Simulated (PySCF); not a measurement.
# B2PLYP/def2-TZVP (core potential) run of ICl (iodine monochloride)

Aim: the vertical ionisation energy of ICl (iodine monochloride) at B2PLYP/def2-TZVP (core potential), from 2 runs. Input form: a Python script.

The calculation is run with PySCF 2.14.0.

3 further runs of the same task are left out: 3 set aside as unsound or not needed.

**What is known from experiment.**

All values here are compiled ones from reference works and refer to the gas.

Thermochemistry gives a small positive enthalpy of formation from the elements. At 298 K it is 17.5 ± 0.1 kJ/mol [2], and another compilation has a standard value of 4.25 kcal/mol [1], about 18 kJ/mol. At 0 K the values are 19.1 ± 0.1 kJ/mol [2] and 4.574 ± 0.025 kcal/mol [3], which agree within their uncertainties. The reference state of iodine is the crystal, so a calculated formation enthalpy also needs the energy of solid iodine; the dissociation energy avoids this.

For dissociation into atoms, compiled thermochemical data give 49.6 kcal/mol at 298 K [4]. This is slightly low for that temperature, where the usual value is a little over 50 kcal/mol. Other compilations give an experimental bond energy of 50.5 kcal/mol [5] and a dissociation energy of 2.16 eV [6], about 50 kcal/mol. A static calculation without spin-orbit coupling overestimates the dissociation energy by roughly 0.35 eV, mostly because it misses the fine-structure lowering of the free iodine atom, and by a further 0.02 eV or so if zero-point energy is omitted.

Ionisation of the molecule requires 10.088 ± 0.01 eV [2].

For the bond length, a compilation based mainly on molecular spectroscopy gives 2.32 Å [7], and another gives 2.3207 Å [8].

Hyperfine structure in the microwave rotational spectrum gives a ³⁵Cl quadrupole coupling constant, eQq/h, of −82.5 MHz [10]; the same magnitude appears in a second compilation [9]. This is an older result, and later work gives about −86 MHz. For ¹²⁷I the compiled magnitude is 2944 MHz [9], also an old value, with later measurements slightly smaller.

Sources

[1] a printed reference work, on standard formation enthalpies of inorganic substances
[2] a printed reference work, on gas-phase ionization energies and ion thermochemistry of chlorine compounds
[3] a printed reference work, on enthalpies of formation of small gas molecules
[4] a printed reference work, on bond dissociation energies of gaseous molecules
[5] a printed reference work, on polar covalence and bond energies of gaseous halides
[6] a printed reference work, on electron affinities and diatomic molecule dissociation energies
[7] a printed reference work, on bond energies and bond lengths of simple molecules
[8] a printed reference work, on bond force constants and lengths of diatomic molecules
[9] a printed reference work, on nuclear quadrupole coupling in diatomic halides
[10] a printed reference work, on nuclear quadrupole coupling constants and chemical bonding

The runs below aren't set against these values.

**1. The structure to begin with**

The species is ICl (2 atoms), meant as a singlet with charge 0. As SMILES, `ClI`. Geometry: relaxed at PBE0-D4/def2-TZVP.

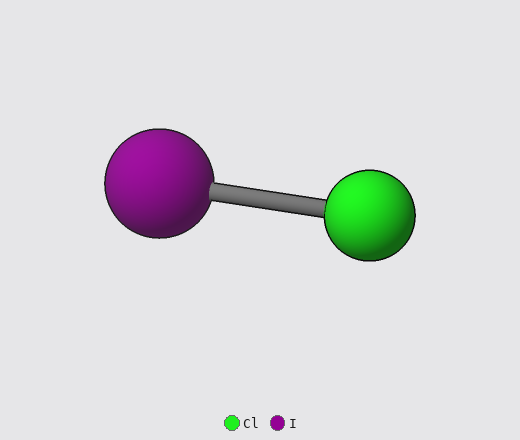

The structure, seen from a chosen angle (chlorine green, iodine purple).

**2. The energy at B2PLYP/def2-TZVP (core potential)**

File input.py:

```python
# iodine monochloride
from pyscf import gto, dft, mp

mol = gto.M(
    atom='Cl -0.000000 0.000000 -0.002580; I 0.000000 -0.000000 2.309100',
    basis='def2-tzvp',
    spin=0,
    max_memory=1860,
    verbose=3,
    ecp={'I': 'def2-svp'},
)

mf = dft.RKS(mol, xc='0.53*HF + 0.47*B88, 0.73*LYP')
mf.conv_tol = 1e-10
mf.grids.level = 5
mf.kernel()
if not mf.converged:
    mf = mf.newton().run(mf.mo_coeff, mf.mo_occ)

pt = mp.MP2(mf, frozen=9).run()
energy = mf.e_tot + 0.27 * pt.e_corr
print('PT2 part  %.8f' % (0.27 * pt.e_corr))
print('E = %.10f Eh' % energy)
```

Started as:

```console
$ OMP_NUM_THREADS=1 python input.py
```

Standard output:

```text
converged SCF energy = -757.403751796408
E(RMP2) = -758.199049857286  E_corr = -0.79529806087774
E(SCS-RMP2) = -758.128526321489  E_corr = -0.724774525081201
PT2 part  -0.21473048
E = -757.6184822728 Eh
```

It took 7.8 s on 1 thread of Arm Neoverse V2, shared host; peak memory 0.4 GiB.

**3. The doublet cation, same level**

File calc.py:

```python
from pyscf import gto, dft, mp

mol = gto.M(
    atom='Cl -0.000000 0.000000 -0.002580; I 0.000000 -0.000000 2.309100',
    ecp={'I': 'def2-svp'},
    max_memory=1860,
    spin=1,
    charge=1,
    basis='def2-tzvp',
    verbose=3,
)

ks = dft.UKS(mol)
ks.xc = '0.53*HF + 0.47*B88, 0.73*LYP'
ks.conv_tol = 1e-10
ks.grids.level = 5
ks.kernel()
if not ks.converged:
    ks = ks.newton().run(ks.mo_coeff, ks.mo_occ)

pt = mp.MP2(ks, frozen=9).run()
energy = ks.e_tot + 0.27 * pt.e_corr
print('PT2 part  %.8f' % (0.27 * pt.e_corr))
print('Final energy', energy)
```

Started as:

```console
$ OMP_NUM_THREADS=1 python calc.py
```

Standard output:

```text
WARN: HOMO -0.730348650864323 >= LUMO -0.730348650864272

converged SCF energy = -757.03513673135  <S^2> = 0.75676522  2S+1 = 2.0067538
E(UMP2) = -757.811864126067  E_corr = -0.776727394716353
E(SCS-UMP2) = -757.741911571401  E_corr = -0.706774840050847
PT2 part  -0.20971640
Final energy -757.2448531279236
```

It took 17 s on 1 thread of Arm Neoverse V2, shared host; peak memory 0.42 GiB.

**4. What came out**

Level: B2PLYP/def2-TZVP (core potential), 9 core orbitals frozen.

| quantity | value |
| --- | --- |
| singlet ICl: total energy | -757.61848 Eh |
| singlet ICl: dipole moment (SCF part) | 1.22 D |
| singlet ICl: HOMO energy (SCF part's orbitals) | -8.77 eV |
| singlet ICl: LUMO energy (SCF part's orbitals) | -2.11 eV |
| singlet ICl: HOMO–LUMO gap (SCF part's orbitals) | 6.66 eV |
| doublet cation: total energy | -757.24485 Eh |
| doublet cation: HOMO energy (SCF part's orbitals) (highest over α and β) | -15.73 eV |
| doublet cation: LUMO energy (SCF part's orbitals) (lowest over α and β) | -11.30 eV |
| doublet cation: ⟨S²⟩ | 0.757 |
| vertical ionisation energy (to the doublet cation) | 10.167 eV |

In words: Removing an electron at fixed nuclei costs 10.17 eV (234 kcal/mol). The negative HOMO energy of the first species, 8.77 eV, lies 1.39 eV below that difference.
